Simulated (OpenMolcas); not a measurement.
# AgH (SMILES [AgH]) at B3P86/def2-TZVP (RICD fitting, core potential, fitting threshold 0.01)

What is the energy change on altering one bond length of AgH at B3P86/def2-TZVP (RICD fitting, core potential, fitting threshold 0.01)? 

The results are computed with OpenMolcas 26.06.

**What is known from experiment.**

Molecular spectroscopy gives the constants of the ¹Σ⁺ ground state. A compiled set has an equilibrium bond length rₑ of 1.618 Å, a rotational constant Bₑ of 6.449 cm⁻¹ and a harmonic frequency ωₑ of 1760 cm⁻¹ [3]. The bond length and the rotational constant agree with each other for the ordinary hydrogen isotope and amount to a single test of the geometry. The frequency is the harmonic one, to be set beside a calculated harmonic value and not beside an anharmonic fundamental.

Ultraviolet spectroscopy is the basis of another compiled equilibrium distance, 1.617 Å [4]. A third reference work gives the bond length as 1.61 Å [1].

Spectroscopy also characterises the excited A ¹Σ⁺ state, for which the compiled constants are rₑ = 1.64 Å and ωₑ = 1663 cm⁻¹ [3]. Excitation thus lengthens the bond by about 0.02 Å and lowers the harmonic frequency by 97 cm⁻¹.

For the energy of the bond, the compiled dissociation energies are 53 ± 2 kcal/mol [1] and, from the ground state, 53.2 ± 1.5 kcal/mol [2]. They probably refer to dissociation from the lowest vibrational level. In that case the calculated depth of the potential well must be reduced by the zero-point energy, about 2.5 kcal/mol, before it is compared with them; this correction is larger than either stated uncertainty.

Sources

[1] a printed reference work, on relativistic effects in heavy metal hydrides and dimers
[2] a printed reference work, on bonding in diatomic transition metal molecules
[3] a printed reference work, on spectroscopic constants of diatomic molecules
[4] a printed reference work, on gas-phase structures of small inorganic molecules

The runs below aren't set against these values.

## Step 1: The system as given

The species is AgH (2 atoms), typed as a singlet with charge 0. SMILES: `[AgH]`. The bond length is the measured one.

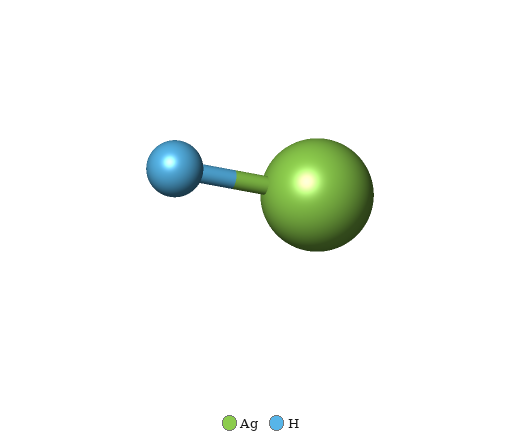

Viewed from a chosen angle; silver green, hydrogen blue.

## Step 2: The energy at B3P86/def2-TZVP (RICD fitting, core potential, fitting threshold 0.01)

Input file coord.xyz:

```xyz
2

Ag     0.000000     0.000000     0.000000
H      0.000000     0.000000     1.618100
```

Input file job.inp:

```
* AgH Kohn-Sham DFT
&GATEWAY
BasLib = $CurrDir
Coord = coord.xyz
Basis = def2-TZVP
Group = NoSym
RICD
CDThreshold = 0.01
&SEWARD
&SCF
KSDFT = HYB_GGA_XC_B3P86
PrOrbitals = 0
```

The basis set def2-TZVP is read from a file made from the Basis Set Exchange's data (not shown).

On the command line:

```bash
$ export MOLCAS_MEM=1860
$ pymolcas job.inp > job.log
```

Log:

```text
--- Start Module: gateway ---

                                              &GATEWAY

                       available to each process: 1.9 GB of memory, 1 thread

 Basis Set     1 Label: AG.DEF2-TZVP
 Basis set is read from library:.
 basistype.tbl is not found

 Basis Set     2 Label: H.DEF2-TZVP
 Basis set is read from library:.
 basistype.tbl is not found

++    Symmetry information:
      ---------------------

                    Character Table for C1

                             E
                    a        1  x, y, xy, Rz, z, xz, Ry, yz, Rx, I
--

++    Basis set information:
      ----------------------

      Basis set label: AG.DEF2-TZVP....ECP.....

      Electronic valence basis set:
      ------------------
      Associated Effective Charge  19.000000 au
      Associated Actual Charge     47.000000 au
      Nuclear Model: Point charge

[... 97 lines left out ...]
      Nuclear repulsion energy =    6.21368704
[... 65 lines left out ...]
++ Convergence information
                                   [...]      iterations: Energy and convergence statistics
[... 16 lines left out ...]
       Convergence after  12 Iterations
[... 3 lines left out ...]
 *                                             SCF/KS-DFT Program, Final results                                             *
 *                                                       Final Results                                                       *
[... 21 lines left out ...]
                AG1     H2
      Total   18.9149  1.0851

      N-E      0.0851 -0.0851

      Total electronic charge=   20.000000

      Total            charge=   -0.000000
--

++    Molecular properties:
      ---------------------

      Charge (e):
                      =   -0.0000
      Dipole Moment (debye):
      Origin of the operator (angstrom)=    0.0000    0.0000    0.0151
                   X= -8.0081E-16               Y= -1.7846E-16               Z= -2.7416E+00           Total=  2.7416E+00
      Quadrupole Moment (debye*angstrom):
      Origin of the operator (angstrom)=    0.0000    0.0000    0.0151
                  XX= -2.1056E+01              XY= -1.7440E-16              XZ= -4.0638E-16              YY= -2.1056E+01
                  YZ= -6.7114E-17              ZZ= -2.1122E+01
      In traceless form (debye*angstrom)
                  XX=  3.3269E-02              XY= -2.6160E-16              XZ= -6.0957E-16              YY=  3.3269E-02
                  YZ= -1.0067E-16              ZZ= -6.6539E-02
--

--- Stop Module: scf /rc=_RC_ALL_IS_WELL_ ---
--- Module scf spent 1 second ---

.##################.
.# Happy landing! #.
.##################.

    Timing: Wall=2.29 User=1.91 System=0.33
```

Run time: 2.5 s. Hardware: 1 thread of Arm Neoverse V2, shared host; peak memory 0.095 GiB.

## Step 3: The distorted shape at the same level

Input file coord.xyz:

```xyz
2

Ag     0.000000     0.000000     0.161800
H      0.000000     0.000000     1.618100
```

Input file job.inp:

```
&GATEWAY
  BASLIB = $CurrDir
  COORD = coord.xyz
  BASIS = def2-TZVP
  GROUP = NoSym
  RICD
  CDTHRESHOLD = 0.01

&SEWARD

&SCF
  KSDFT = HYB_GGA_XC_B3P86
  PRORBITALS = 0
```

The basis set def2-TZVP is read from a file made from the Basis Set Exchange's data (not shown).

On the command line:

```bash
$ export MOLCAS_MEM=1860
$ pymolcas job.inp > job.log
```

Log:

```text
--- Start Module: gateway ---

                                              &GATEWAY

                       available to each process: 1.9 GB of memory, 1 thread

 Basis Set     1 Label: AG.DEF2-TZVP
 Basis set is read from library:.
 basistype.tbl is not found

 Basis Set     2 Label: H.DEF2-TZVP
 Basis set is read from library:.
 basistype.tbl is not found

++    Symmetry information:
      ---------------------

                    Character Table for C1

                             E
                    a        1  x, y, xy, Rz, z, xz, Ry, yz, Rx, I
--

++    Basis set information:
      ----------------------

      Basis set label: AG.DEF2-TZVP....ECP.....

      Electronic valence basis set:
      ------------------
      Associated Effective Charge  19.000000 au
      Associated Actual Charge     47.000000 au
      Nuclear Model: Point charge

[... 97 lines left out ...]
      Nuclear repulsion energy =    6.90404930
[... 65 lines left out ...]
++ Convergence information
                                   [...]      iterations: Energy and convergence statistics
[... 16 lines left out ...]
       Convergence after  12 Iterations
[... 3 lines left out ...]
 *                                             SCF/KS-DFT Program, Final results                                             *
 *                                                       Final Results                                                       *
[... 21 lines left out ...]
                AG1     H2
      Total   18.9226  1.0774

      N-E      0.0774 -0.0774

      Total electronic charge=   20.000000

      Total            charge=   -0.000000
--

++    Molecular properties:
      ---------------------

      Charge (e):
                      =   -0.0000
      Dipole Moment (debye):
      Origin of the operator (angstrom)=    0.0000    0.0000    0.1754
                   X=  7.5445E-16               Y= -7.3243E-17               Z= -2.5418E+00           Total=  2.5418E+00
      Quadrupole Moment (debye*angstrom):
      Origin of the operator (angstrom)=    0.0000    0.0000    0.1754
                  XX= -2.1242E+01              XY=  1.0350E-15              XZ=  3.6524E-16              YY= -2.1242E+01
                  YZ= -5.0450E-16              ZZ= -2.0612E+01
      In traceless form (debye*angstrom)
                  XX= -3.1523E-01              XY=  1.5525E-15              XZ=  5.4786E-16              YY= -3.1523E-01
                  YZ= -7.5675E-16              ZZ=  6.3047E-01
--

--- Stop Module: scf /rc=_RC_ALL_IS_WELL_ ---
--- Module scf spent 1 second ---

.##################.
.# Happy landing! #.
.##################.

    Timing: Wall=2.28 User=1.92 System=0.31
```

It took 2.5 s on 1 thread of Arm Neoverse V2, shared host; peak memory 0.095 GiB.

## Step 4: Summary of results

At B3P86/def2-TZVP (RICD fitting, core potential, fitting threshold 0.01):

```
                                                          quantity          value
                                         first shape: total energy  -147.73708 Eh
                                        first shape: dipole moment         2.74 D
                                          first shape: HOMO energy       -6.91 eV
                                          first shape: LUMO energy       -2.45 eV
                                        first shape: HOMO–LUMO gap        4.46 eV
                                     distorted shape: total energy  -147.73036 Eh
                                    distorted shape: dipole moment         2.54 D
                                      distorted shape: HOMO energy       -6.86 eV
                                      distorted shape: LUMO energy       -2.25 eV
                                    distorted shape: HOMO–LUMO gap        4.61 eV
energy change with the Ag1–H2 bond shortened from 1.618 to 1.456 Å       0.183 eV
```

In words: With the Ag1–H2 bond shortened from 1.618 to 1.456 Å the energy rises by 0.18 eV (17.6 kJ/mol). The first shape isn't relaxed at this level, so the change isn't measured from a minimum.
